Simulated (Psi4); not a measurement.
# AlCl3 (aluminium trichloride (monomer)) at M06-L/6-311+G(d,p)

What is the energy change on altering one bond length of AlCl3 (aluminium trichloride (monomer)) at M06-L/6-311+G**? 

Program for the calculation: Psi4 1.11.

**Experimental background.**

The AlCl₃ monomer is a planar molecule of D₃h symmetry, in which three equivalent polar Al–Cl bonds surround an aluminium atom that is short of an electron pair and therefore readily forms the chlorine-bridged dimer Al₂Cl₆.

For the length of these bonds, one reference work gives 2.063 Å from gas electron diffraction [5] and another gives 206.8 pm (2.068 Å) [4], a difference of 0.005 Å. The electron-diffraction distance is averaged over thermal vibration and so exceeds the equilibrium distance of a static calculation, by roughly 0.01 Å.

The valence orbitals appear in the gas-phase photoelectron spectrum, for which a reference work lists six bands. The first four, at 12.01, 12.47, 12.73 and 13.33 eV, are assigned to chlorine π orbitals, and the last two, at 14.04 and 15.97 eV, to σ-bonding orbitals [3]. This count matches the symmetry: in D₃h the six chlorine π orbitals form four levels, two of them doubly degenerate, and the three σ-bonding orbitals form two levels, one of them doubly degenerate. The π bands span 1.32 eV, and the two σ bands lie 1.93 eV apart.

The enthalpy of formation of the gaseous monomer from the elements is given in compilations as −584.50 kJ/mol [1] and −583.2 kJ/mol [2], which differ by 1.3 kJ/mol. Both refer to one mole of AlCl₃ units as separate molecules, so the energy released on dimerisation is not included.

Sources

[1] a printed reference work, on thermochemical data of aluminium and boron compounds
[2] a printed reference work, on standard thermodynamic data of inorganic compounds
[3] a printed reference work, on photoelectron spectra of gaseous metal halides and oxides
[4] a printed reference work, on bond lengths and angles of period 3 molecules
[5] a printed reference work, on gas-phase structures of small inorganic molecules

This is context; the session makes no direct comparison.

### Step 1. The structure to begin with

AlCl3 has 4 atoms, charge 0, and is taken as a singlet. As SMILES, `Cl[Al](Cl)Cl`. Geometry: relaxed at PBE0-D4/def2-TZVP.

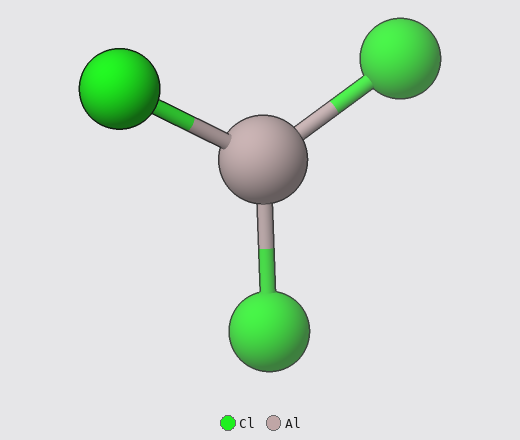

Viewed from a chosen angle; chlorine green, aluminium light grey.

### Step 2. Energy and forces at M06-L/6-311+G(d,p)

input.in

```
memory 2200 mb

molecule {
  Cl    -2.14493364    -0.20492190     3.26206413
  Al     0.00001890     0.00000000    -0.00003779
  Cl     3.29182732    -2.08631433    -0.30921589
  Cl    -1.14691258     2.29125513    -2.95282935
  units bohr
  symmetry c1
  no_reorient
  no_com
}

set {
  basis 6-311+G**
  reference rks
  puream true
  e_convergence 1e-09
  d_convergence 1e-08
  scf_type pk
  dft_radial_points 99
  dft_spherical_points 590
}

result, w = gradient("m06-l", return_wfn=True)
oeprop(w, "QUADRUPOLE", "MULLIKEN_CHARGES", "DIPOLE", title="M06-L")
print_variables()
```

On the command line:

```
$ psi4 -n 1 input.in input.out
```

input.out:

```text
[...]
  Running in c1 symmetry.
[...]
  Nuclear repulsion =  297.623989508481714
[...]
  Multiplicity = 1
[...]
  Nalpha       = 32
  Nbeta        = 32
[...]
    Number of basis functions: 120
[...]
   @RKS iter   1: -1623.15975219332654   -1.58227e-01   4.23430e-03 DIIS/ADIIS
[...]
   @RKS iter   9: -1623.25450903420801   -1.43245e-11   9.68375e-09 DIIS
[...]
    Orbital Energies [Eh]
    ---------------------
    Doubly Occupied:
       1A   -101.198924     2A   -101.198914     3A   -101.198902
       4A    -55.857453     5A     -9.419166     6A     -9.419157
       7A     -9.419147     8A     -7.125705     9A     -7.125693
      10A     -7.125683    11A     -7.120903    12A     -7.120896
      13A     -7.120889    14A     -7.119974    15A     -7.119966
      16A     -7.119957    17A     -4.191233    18A     -2.701570
      19A     -2.696232    20A     -2.696231    21A     -0.816110
      22A     -0.800179    23A     -0.800176    24A     -0.442966
      25A     -0.382360    26A     -0.382357    27A     -0.346224
      28A     -0.329069    29A     -0.329066    30A     -0.324099
      31A     -0.324091    32A     -0.305677
[...]
  @RKS Final Energy: -1623.25450903420801
   => Energetics <=
    Nuclear Repulsion Energy =            297.6239895084817135
    One-Electron Energy =               -2837.2899897555580537
    Two-Electron Energy =                1020.0185303719360945
    DFT Exchange-Correlation Energy =    -103.6070391590678810
    Empirical Dispersion Energy =           0.0000000000000000
    VV10 Nonlocal Energy =                  0.0000000000000000
    Total Energy =                      -1623.2545090342080130
[...]
  -Total Gradient:
     Atom            X                  Y                   Z
    ------   -----------------  -----------------  -----------------
       1       -0.000741134086    -0.000073282264     0.001132228907
       2       -0.000005424409     0.000001539359     0.000003468596
       3        0.001086396924    -0.000710090569    -0.000059648354
       4       -0.000348975502     0.000738583334    -0.000979247545
[...]
 Multipole Moments:
 ------------------------------------------------------------------------------------
     Multipole            Electronic (a.u.)      Nuclear  (a.u.)        Total (a.u.)
 ------------------------------------------------------------------------------------
 L = 1.  Multiply by 2.5417464519 to convert [e a0] to [Debye]
 Dipole X            :          0.0000543           -0.0000756           -0.0000213
 Dipole Y            :         -0.0002918            0.0003213            0.0000295
 Dipole Z            :          0.0001195           -0.0001701           -0.0000506
 Magnitude           :                                                    0.0000623
 L = 2.  Multiply by 1.3450342976 to convert [e a0^2] to [Debye ang]
 Quadrupole XX       :       -323.1671485          284.7886901          -38.3784584
 Quadrupole XY       :        156.0241038         -153.9539034            2.0702004
[...]
  Mulliken Charges: (a.u.)
   Center  Symbol    Alpha    Beta     Spin     Total
       1    CL     8.52365  8.52365  0.00000 -0.04730
       2    AL     6.42892  6.42892  0.00000  0.14217
       3    CL     8.52371  8.52371  0.00000 -0.04742
       4    CL     8.52372  8.52372  0.00000 -0.04745
   Total alpha = 32.00000, Total beta = 32.00000, Total charge =  0.00000
  Variable Map:
  ----------------------------------------------------------------------------
  "CURRENT ENERGY"              =>   -1623.254509034208
  "CURRENT REFERENCE ENERGY"    =>   -1623.254509034208
[...]
```

Run time: 36 s. Hardware: 1 thread of AMD EPYC 7R43 (Zen 3), shared host; peak memory 0.76 GiB.

### Step 3. The distorted shape, same level

job.json

```json
{
  "schema_name": "qcschema_input",
  "schema_version": 1,
  "molecule": {
    "schema_name": "qcschema_molecule",
    "schema_version": 2,
    "symbols": ["Cl", "Al", "Cl", "Cl"],
    "geometry": [-2.46663872, -0.23565641, 3.75132368, 1.89e-05, 0.0, -3.779e-05, 3.29182732, -2.08631433, -0.30921589, -1.14691258, 2.29125513, -2.95282935],
    "molecular_charge": 0,
    "molecular_multiplicity": 1,
    "fix_symmetry": "c1"
  },
  "driver": "gradient",
  "model": {
    "method": "m06-l",
    "basis": "6-311+G**"
  },
  "keywords": {
    "puream": true,
    "e_convergence": 1e-09,
    "d_convergence": 1e-08,
    "scf_type": "pk",
    "dft_radial_points": 99,
    "dft_spherical_points": 590,
    "scf_properties": ["MULLIKEN_CHARGES", "DIPOLE", "LOWDIN_CHARGES"]
  }
}
```

On the command line:

```
$ psi4 --qcschema job.json -n 1 --memory 2200MB
```

stdout:

```text
[...]
  Running in c1 symmetry.
[...]
  Nuclear repulsion =  284.232422078956404
[...]
  Multiplicity = 1
[...]
  Nalpha       = 32
  Nbeta        = 32
[...]
    Number of basis functions: 120
[...]
   @RKS iter   1: -1623.13850132381685   -2.66782e-01   4.17409e-03 DIIS/ADIIS
[...]
   @RKS iter  11: -1623.23288690356389   -1.06866e-11   2.43134e-09 DIIS
[...]
    Orbital Energies [Eh]
    ---------------------
    Doubly Occupied:
       1A   -101.212485     2A   -101.212485     3A   -101.183552
       4A    -55.884106     5A     -9.432399     6A     -9.432395
       7A     -9.400540     8A     -7.139187     9A     -7.139187
      10A     -7.134038    11A     -7.134038    12A     -7.133138
      13A     -7.133138    14A     -7.108225    15A     -7.101970
      16A     -7.101309    17A     -4.213864    18A     -2.724344
      19A     -2.718864    20A     -2.718859    21A     -0.823469
      22A     -0.812287    23A     -0.768327    24A     -0.447030
      25A     -0.392188    26A     -0.366843    27A     -0.351206
      28A     -0.334981    29A     -0.334961    30A     -0.326732
      31A     -0.297861    32A     -0.291899
[...]
  @RKS Final Energy: -1623.23288690356389
   => Energetics <=
    Nuclear Repulsion Energy =            284.2324220789564038
    One-Electron Energy =               -2810.2622391342752053
    Two-Electron Energy =                1006.3270553579391162
    DFT Exchange-Correlation Energy =    -103.5301252061843655
    Empirical Dispersion Energy =           0.0000000000000000
    VV10 Nonlocal Energy =                  0.0000000000000000
    Total Energy =                      -1623.2328869035638945
[...]
 Multipole Moments:
 ------------------------------------------------------------------------------------
     Multipole            Electronic (a.u.)      Nuclear  (a.u.)        Total (a.u.)
 ------------------------------------------------------------------------------------
 L = 1.  Multiply by 2.5417464519 to convert [e a0] to [Debye]
 Dipole X            :          0.3424637           -0.0099814            0.3324823
 Dipole Y            :          0.0327103           -0.0009528            0.0317576
 Dipole Z            :         -0.5208358            0.0151806           -0.5056552
 Magnitude           :                                                    0.6060035
[...]
  Mulliken Charges: (a.u.)
   Center  Symbol    Alpha    Beta     Spin     Total
       1    CL     8.60160  8.60160  0.00000 -0.20319
       2    AL     6.37887  6.37887  0.00000  0.24226
       3    CL     8.50977  8.50977  0.00000 -0.01953
       4    CL     8.50977  8.50977  0.00000 -0.01953
   Total alpha = 32.00000, Total beta = 32.00000, Total charge = -0.00000
  Lowdin Charges: (a.u.)
   Center  Symbol    Alpha    Beta     Spin     Total
       1    CL     8.63252  8.63252  0.00000 -0.26504
       2    AL     6.29396  6.29396  0.00000  0.41207
[...]
  -Total Gradient:
     Atom            X                  Y                   Z
    ------   -----------------  -----------------  -----------------
       1       -0.031644810354    -0.003023117913     0.048126240459
       2        0.026988630256     0.002578401979    -0.041045798467
       3        0.004336600959    -0.001853674023    -0.002157747720
       4        0.000143345701     0.002281564478    -0.004654707346
[...]
```

The result, in JSON:

```text
{
 "driver": "gradient",
 "model": {
  "method": "m06-l",
  "basis": "6-311+G**"
 },
 "success": true,
 "return_result": [-0.03164481035396549, -0.003023117912692849, 0.048126240459497316, 0.026988630255591423, 0.002578401978922683, -0.04104579846699778, 0.004336600958513265, -0.0018536740234624677, -0.0021577477203359036, 0.00014334570131653568, 0.002281564478322007, -0.004654707346421233],
 "properties": {
  "calcinfo_nbasis": 120,
  "calcinfo_nmo": 120,
  "calcinfo_nalpha": 32,
  "calcinfo_nbeta": 32,
  "calcinfo_natom": 4,
  "nuclear_repulsion_energy": 284.2324220789564,
  "return_energy": -1623.232886903564,
  "return_gradient": [-0.03164481035396549, -0.003023117912692849, 0.048126240459497316, 0.026988630255591423, 0.002578401978922683, -0.04104579846699778, 0.004336600958513265, -0.0018536740234624677, -0.0021577477203359036, 0.00014334570131653568, 0.002281564478322007, -0.004654707346421233],
  "scf_one_electron_energy": -2810.262239134275,
  "scf_two_electron_energy": 1006.3270553579391,
  "scf_xc_energy": -103.53012520618437,
  "scf_dipole_moment": [0.3324822847277389, 0.03175756938697405, -0.5056552304103246],
  "scf_total_energy": -1623.232886903564,
  "scf_total_gradient": [-0.03164481035396549, -0.003023117912692849, 0.048126240459497316, 0.026988630255591423, 0.002578401978922683, -0.04104579846699778, 0.004336600958513265, -0.0018536740234624677, -0.0021577477203359036, 0.00014334570131653568, 0.002281564478322007, -0.004654707346421233],
  "scf_iterations": 11
 }
}
```

Run time: 42 s. Hardware: 1 thread of AMD EPYC 7R43 (Zen 3), shared host; peak memory 0.76 GiB.

### Step 4. What came out

At M06-L/6-311+G**:

```
                                                           quantity           value
                                          first shape: total energy  -1623.25451 Eh
                                         first shape: dipole moment          0.00 D
                                           first shape: HOMO energy        -8.32 eV
                                           first shape: LUMO energy        -1.89 eV
                                         first shape: HOMO–LUMO gap         6.43 eV
                              first shape: largest force on an atom      0.070 eV/Å
                                      distorted shape: total energy  -1623.23289 Eh
                                     distorted shape: dipole moment          1.54 D
                                       distorted shape: HOMO energy        -7.94 eV
                                       distorted shape: LUMO energy        -2.84 eV
                                     distorted shape: HOMO–LUMO gap         5.10 eV
                          distorted shape: largest force on an atom      2.966 eV/Å
energy change with the Cl1–Al2 bond stretched from 2.069 to 2.379 Å        0.588 eV
```

With the Cl1–Al2 bond stretched from 2.069 to 2.379 Å the energy rises by 0.59 eV (13.6 kcal/mol). The first shape isn't relaxed at this level, so the change isn't measured from a minimum. Mulliken charges (first shape) run from -0.05 on Cl4 to +0.14 on Al2; in a basis this large or diffuse they mean little. Mulliken charges (distorted shape) run from -0.20 on Cl1 to +0.24 on Al2; in a basis this large or diffuse they mean little.
